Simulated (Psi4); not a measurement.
# SiH4 (silane) at M06-2X/cc-pVTZ

Aim: the energy change on altering one bond length of SiH4 (silane) at M06-2X/cc-pVTZ, from 2 runs. The job is set up through a QCSchema input.

The calculation is run with Psi4 1.11.

3 further runs of the same task are left out: 3 that didn't finish.

**Experimental background.**

All values here are for the gas-phase molecule and come from reference works, so they suit general comparison rather than fine tests. The Si–H bond length is given as 1.480 ± 0.005 Å [3], with 1.479 Å [1] and 1.481 Å [2] beside it.

The vibrational fundamentals include the symmetric stretch ν₁ (a₁) at 2187.0 cm⁻¹, the antisymmetric stretch ν₃ (t₂) at 2190.6 cm⁻¹ and the bend ν₄ (t₂) at 914.2 cm⁻¹ [7]. Anharmonicity puts the observed stretches roughly 80 cm⁻¹ below harmonic frequencies, far more than the gap between the two.

The standard enthalpy of formation of the gas is 34.3 kJ/mol [4]; another compilation gives 8.2 kcal/mol at 298.15 K [6], which is the same value within rounding. Relative to a static reaction energy from solid silicon and H₂, zero-point motion raises the enthalpy by about 20 kJ/mol, and thermal terms at room temperature lower it by about 10 kJ/mol.

The first ionisation energy is 11.00 ± 0.02 eV [10]. This corresponds to the adiabatic threshold; vertical ionisation lies more than 1 eV higher, because the cation distorts strongly from the tetrahedral shape.

For the Si 2p core level, Rydberg series limits in soft X-ray absorption lie at 107.2 eV (2p₃/₂) and 107.8 eV (2p₁/₂) [9]. The difference of 0.6 eV is the spin-orbit splitting. Photoelectron spectroscopy gives a Si 2p binding energy of 107.1 eV [12], slightly below both limits.

Gas-kinetic measurements give Arrhenius activation energies for hydrogen abstraction. For attack by CF₃ they are 4.9 kcal/mol with SiH₄ and 6.0 kcal/mol with SiD₄; for CH₃ they are 6.9 and 8.2 kcal/mol [8]. Deuteration thus raises the activation energy by 1.1 and 1.3 kcal/mol, in the direction expected from the lower zero-point energy of the Si–D bond. These are fitted rate parameters, not classical barrier heights.

The remaining values are less secure. The bend ν₂ (e) is listed at 974.6 cm⁻¹ [7], a little above the usual value of about 970 cm⁻¹. Stretching frequencies of 2180 cm⁻¹ (symmetric) and 2183 cm⁻¹ (antisymmetric) [1] are old and several cm⁻¹ too low. A formation enthalpy of 30.54 kJ/mol [5] is likewise an older figure, below the now usual 34 kJ/mol. The average dipole polarizability of 5.44 × 10⁻²⁴ cm³ [11] is unusually high, the usual value being about 4.8 × 10⁻²⁴ cm³.

Sources

[1] a printed reference work, on XH stretching frequencies of simple hydrides
[2] a printed reference work, on equilibrium geometries of small hydride molecules
[3] a printed reference work, on bond lengths and angles of inorganic molecules
[4] a printed reference work, on standard thermodynamic data of inorganic substances
[5] a printed reference work, on standard thermochemical data of inorganic and organic substances
[6] a printed reference work, on standard thermochemical properties of inorganic compounds
[7] a printed reference work, on vibrational frequencies of small polyatomic molecules
[8] a printed reference work, on gas-phase hydrogen abstraction by radicals from silanes
[9] a printed reference work, on synchrotron absorption and photoionization spectroscopy of molecules
[10] a printed reference work, on ionisation energies of gas-phase atoms and small molecules
[11] a printed reference work, on average electric dipole polarizabilities of molecules
[12] a printed reference work, on core-level binding energies from photoelectron spectroscopy

The runs below aren't set against these values.

**1. Starting point**

The species is SiH4 (5 atoms), meant as a singlet with charge 0. SMILES: `[SiH4]`. Geometry: relaxed at PBE0-D4/def2-TZVP.

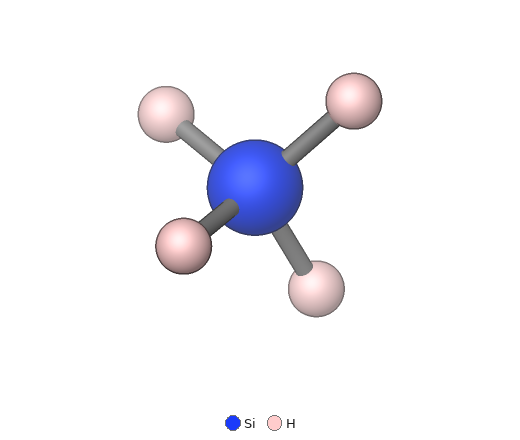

Viewed from a chosen angle; silicon blue, hydrogen pink.

**2. Energy and forces at M06-2X/cc-pVTZ**

File h4si.json:

```json
{
 "schema_name": "qcschema_input",
 "schema_version": 1,
 "molecule": {
  "schema_name": "qcschema_molecule",
  "schema_version": 2,
  "symbols": ["Si", "H", "H", "H", "H"],
  "geometry": [0.0, 0.0, -0.00018897, 1.828499, -1.30088746, 1.683557, -2.51522547, 0.0848487, 1.23966034, -0.19861022, -1.39896425, -2.42376273, 0.88533669, 2.61500301, -0.49926564],
  "molecular_charge": 0,
  "molecular_multiplicity": 1,
  "fix_symmetry": "c1",
  "fix_com": true,
  "fix_orientation": true
 },
 "driver": "gradient",
 "model": {
  "method": "m06-2x",
  "basis": "cc-pVTZ"
 },
 "keywords": {
  "puream": true,
  "e_convergence": 1e-09,
  "d_convergence": 1e-08,
  "scf_type": "pk",
  "dft_radial_points": 99,
  "dft_spherical_points": 590
 }
}
```

Started as:

```bash
psi4 --qcschema h4si.json -n 1 --memory 1600MB
```

stdout:

```text
[...]
  Running in c1 symmetry.
[...]
  Nuclear repulsion =   21.270588284971325
[...]
  Multiplicity = 1
[...]
  Nalpha       = 9
  Nbeta        = 9
[...]
    Number of basis functions: 90
[...]
   @RKS iter   1:  -291.83280841247478   -3.72804e-01   2.58964e-03 DIIS/ADIIS
[...]
   @RKS iter   8:  -291.85639487848510   -2.33058e-12   1.59693e-09 DIIS
[...]
    Orbital Energies [Eh]
    ---------------------
    Doubly Occupied:
       1A    -67.021709     2A     -5.548224     3A     -3.858248
       4A     -3.858247     5A     -3.858247     6A     -0.620082
       7A     -0.406856     8A     -0.406838     9A     -0.406819
[...]
  @RKS Final Energy:  -291.85639487848510
   => Energetics <=
    Nuclear Repulsion Energy =             21.2705882849713248
    One-Electron Energy =                -445.6997669101883162
    Two-Electron Energy =                 143.1742955682170191
    DFT Exchange-Correlation Energy =     -10.6015118214851523
    Empirical Dispersion Energy =           0.0000000000000000
    VV10 Nonlocal Energy =                  0.0000000000000000
    Total Energy =                       -291.8563948784851050
[...]
 Multipole Moments:
 ------------------------------------------------------------------------------------
     Multipole            Electronic (a.u.)      Nuclear  (a.u.)        Total (a.u.)
 ------------------------------------------------------------------------------------
 L = 1.  Multiply by 2.5417464519 to convert [e a0] to [Debye]
 Dipole X            :          0.0000062            0.0000000            0.0000062
 Dipole Y            :          0.0000240            0.0000000            0.0000240
 Dipole Z            :          0.0022451           -0.0024566           -0.0002115
 Magnitude           :                                                    0.0002130
[...]
  -Total Gradient:
     Atom            X                  Y                   Z
    ------   -----------------  -----------------  -----------------
       1       -0.000001347103    -0.000012476069    -0.000034514800
       2        0.001787346594    -0.001270176415     0.001658914256
       3       -0.002468326014     0.000082083901     0.001225663522
       4       -0.000193484438    -0.001369512762    -0.002370051569
       5        0.000878012774     0.002589369084    -0.000489907227
[...]
```

The result, in JSON:

```text
{
 "driver": "gradient",
 "model": {
  "method": "m06-2x",
  "basis": "cc-pVTZ"
 },
 "success": true,
 "return_result": [-1.3471025908330777e-06, -1.2476069390423832e-05, -3.451480031742706e-05, 0.001787346594045336, -0.0012701764152057357, 0.0016589142560994863, -0.0024683260135110047, 8.208390134275666e-05, 0.0012256635224503556, -0.00019348443840508812, -0.001369512761863409, -0.002370051568726092, 0.0008780127744813897, 0.0025893690837935496, -0.0004899072274182088],
 "properties": {
  "calcinfo_nbasis": 90,
  "calcinfo_nmo": 90,
  "calcinfo_nalpha": 9,
  "calcinfo_nbeta": 9,
  "calcinfo_natom": 5,
  "nuclear_repulsion_energy": 21.270588284971325,
  "return_energy": -291.8563948784851,
  "return_gradient": [-1.3471025908330777e-06, -1.2476069390423832e-05, -3.451480031742706e-05, 0.001787346594045336, -0.0012701764152057357, 0.0016589142560994863, -0.0024683260135110047, 8.208390134275666e-05, 0.0012256635224503556, -0.00019348443840508812, -0.001369512761863409, -0.002370051568726092, 0.0008780127744813897, 0.0025893690837935496, -0.0004899072274182088],
  "scf_one_electron_energy": -445.6997669101883,
  "scf_two_electron_energy": 143.17429556821702,
  "scf_xc_energy": -10.601511821485152,
  "scf_dipole_moment": [6.214247552815966e-06, 2.404542284760447e-05, -0.00021152519056782948],
  "scf_total_energy": -291.8563948784851,
  "scf_total_gradient": [-1.3471025908330777e-06, -1.2476069390423832e-05, -3.451480031742706e-05, 0.001787346594045336, -0.0012701764152057357, 0.0016589142560994863, -0.0024683260135110047, 8.208390134275666e-05, 0.0012256635224503556, -0.00019348443840508812, -0.001369512761863409, -0.002370051568726092, 0.0008780127744813897, 0.0025893690837935496, -0.0004899072274182088],
  "scf_iterations": 8
 }
}
```

It took 33 s on 1 thread of Intel Xeon Platinum 8223CL at 3.00GHz (Skylake/Cascade Lake), shared host; peak memory 1.1 GiB.

**3. The distorted shape: the energy at M06-2X/cc-pVTZ**

File h4si.json:

```json
{
 "schema_name": "qcschema_input",
 "schema_version": 1,
 "molecule": {
  "schema_name": "qcschema_molecule",
  "schema_version": 2,
  "symbols": ["Si", "H", "H", "H", "H"],
  "geometry": [-0.7082429, -2.09192493, 0.39905725, 1.1202561, -3.39281239, 2.08280322, -3.22346837, -2.00707623, 1.63890656, -0.90685311, -3.49088918, -2.02451651, 0.88533669, 2.61500301, -0.49926564],
  "molecular_charge": 0,
  "molecular_multiplicity": 1,
  "fix_symmetry": "c1",
  "fix_com": true,
  "fix_orientation": true
 },
 "driver": "energy",
 "model": {
  "method": "m06-2x",
  "basis": "cc-pVTZ"
 },
 "keywords": {
  "reference": "rks",
  "puream": true,
  "e_convergence": 1e-09,
  "d_convergence": 1e-08,
  "scf_type": "pk",
  "dft_radial_points": 99,
  "dft_spherical_points": 590,
  "scf_properties": ["LOWDIN_CHARGES", "MULLIKEN_CHARGES", "QUADRUPOLE"]
 }
}
```

Started as:

```bash
psi4 --qcschema h4si.json -n 1 --memory 1600MB
```

stdout:

```text
[...]
  Running in c1 symmetry.
[...]
  Nuclear repulsion =   18.856460818009932
[...]
  Multiplicity = 1
[...]
  Nalpha       = 9
  Nbeta        = 9
[...]
    Number of basis functions: 90
[...]
   @RKS iter   1:  -291.68251052583207   -4.21458e-01   2.80727e-03 DIIS/ADIIS
[...]
   @RKS iter  10:  -291.72911292622672   -1.02318e-12   1.50336e-09 DIIS
[...]
    Orbital Energies [Eh]
    ---------------------
    Doubly Occupied:
       1A    -67.078408     2A     -5.598749     3A     -3.909811
       4A     -3.907701     5A     -3.907700     6A     -0.624050
       7A     -0.429813     8A     -0.429780     9A     -0.296453
[...]
  @RKS Final Energy:  -291.72911292622672
   => Energetics <=
    Nuclear Repulsion Energy =             18.8564608180099320
    One-Electron Energy =                -440.2805220601755991
    Two-Electron Energy =                 140.2241454641596476
    DFT Exchange-Correlation Energy =     -10.5291971482206392
    Empirical Dispersion Energy =           0.0000000000000000
    VV10 Nonlocal Energy =                  0.0000000000000000
    Total Energy =                       -291.7291129262266622
[...]
 Multipole Moments:
 ------------------------------------------------------------------------------------
     Multipole            Electronic (a.u.)      Nuclear  (a.u.)        Total (a.u.)
 ------------------------------------------------------------------------------------
 L = 1.  Multiply by 2.5417464519 to convert [e a0] to [Debye]
 Dipole X            :         11.8083515          -12.0401293           -0.2317778
 Dipole Y            :         34.8780967          -35.5627238           -0.6846271
 Dipole Z            :         -6.6542098            6.7847291            0.1305193
 Magnitude           :                                                    0.7344865
 L = 2.  Multiply by 1.3450342976 to convert [e a0^2] to [Debye ang]
 Quadrupole XX       :        -32.9787451           20.2744378          -12.7043073
 Quadrupole XY       :        -28.7086409           28.8920835            0.1834426
[...]
  Mulliken Charges: (a.u.)
   Center  Symbol    Alpha    Beta     Spin     Total
       1    SI     6.93913  6.93913  0.00000  0.12174
       2     H     0.49687  0.49687  0.00000  0.00626
       3     H     0.49687  0.49687  0.00000  0.00626
       4     H     0.49686  0.49686  0.00000  0.00629
       5     H     0.57028  0.57028  0.00000 -0.14055
   Total alpha =  9.00000, Total beta =  9.00000, Total charge = -0.00000
  Lowdin Charges: (a.u.)
   Center  Symbol    Alpha    Beta     Spin     Total
       1    SI     6.77226  6.77226  0.00000  0.45547
[...]
```

The result, in JSON:

```text
{
 "driver": "energy",
 "model": {
  "method": "m06-2x",
  "basis": "cc-pVTZ"
 },
 "success": true,
 "return_result": -291.7291129262267,
 "properties": {
  "calcinfo_nbasis": 90,
  "calcinfo_nmo": 90,
  "calcinfo_nalpha": 9,
  "calcinfo_nbeta": 9,
  "calcinfo_natom": 5,
  "nuclear_repulsion_energy": 18.856460818009932,
  "return_energy": -291.7291129262267,
  "scf_one_electron_energy": -440.2805220601756,
  "scf_two_electron_energy": 140.22414546415965,
  "scf_xc_energy": -10.52919714822064,
  "scf_dipole_moment": [-0.23177778522097192, -0.6846270812627253, 0.13051930167760606],
  "scf_total_energy": -291.7291129262267,
  "scf_iterations": 10
 }
}
```

Wall time 27 s (1 thread of Intel Xeon Platinum 8223CL at 3.00GHz (Skylake/Cascade Lake), shared host); peak memory 1.1 GiB.

**4. What came out**

Level: M06-2X/cc-pVTZ.

```
                                                          quantity          value
                                         first shape: total energy  -291.85639 Eh
                                        first shape: dipole moment         0.00 D
                                          first shape: HOMO energy      -11.07 eV
                                          first shape: LUMO energy        2.04 eV
                                        first shape: HOMO–LUMO gap       13.11 eV
                             first shape: largest force on an atom     0.143 eV/Å
                                     distorted shape: total energy  -291.72911 Eh
                                    distorted shape: dipole moment         1.87 D
                                      distorted shape: HOMO energy       -8.07 eV
                                      distorted shape: LUMO energy       -1.99 eV
                                    distorted shape: HOMO–LUMO gap        6.08 eV
energy change with the Si1–H5 bond stretched from 1.485 to 2.672 Å       3.464 eV
```

With the Si1–H5 bond stretched from 1.485 to 2.672 Å the energy rises by 3.46 eV (80 kcal/mol). The first shape isn't relaxed at this level, so the change isn't measured from a minimum. A restricted reference can't describe the breaking bond well at this length.
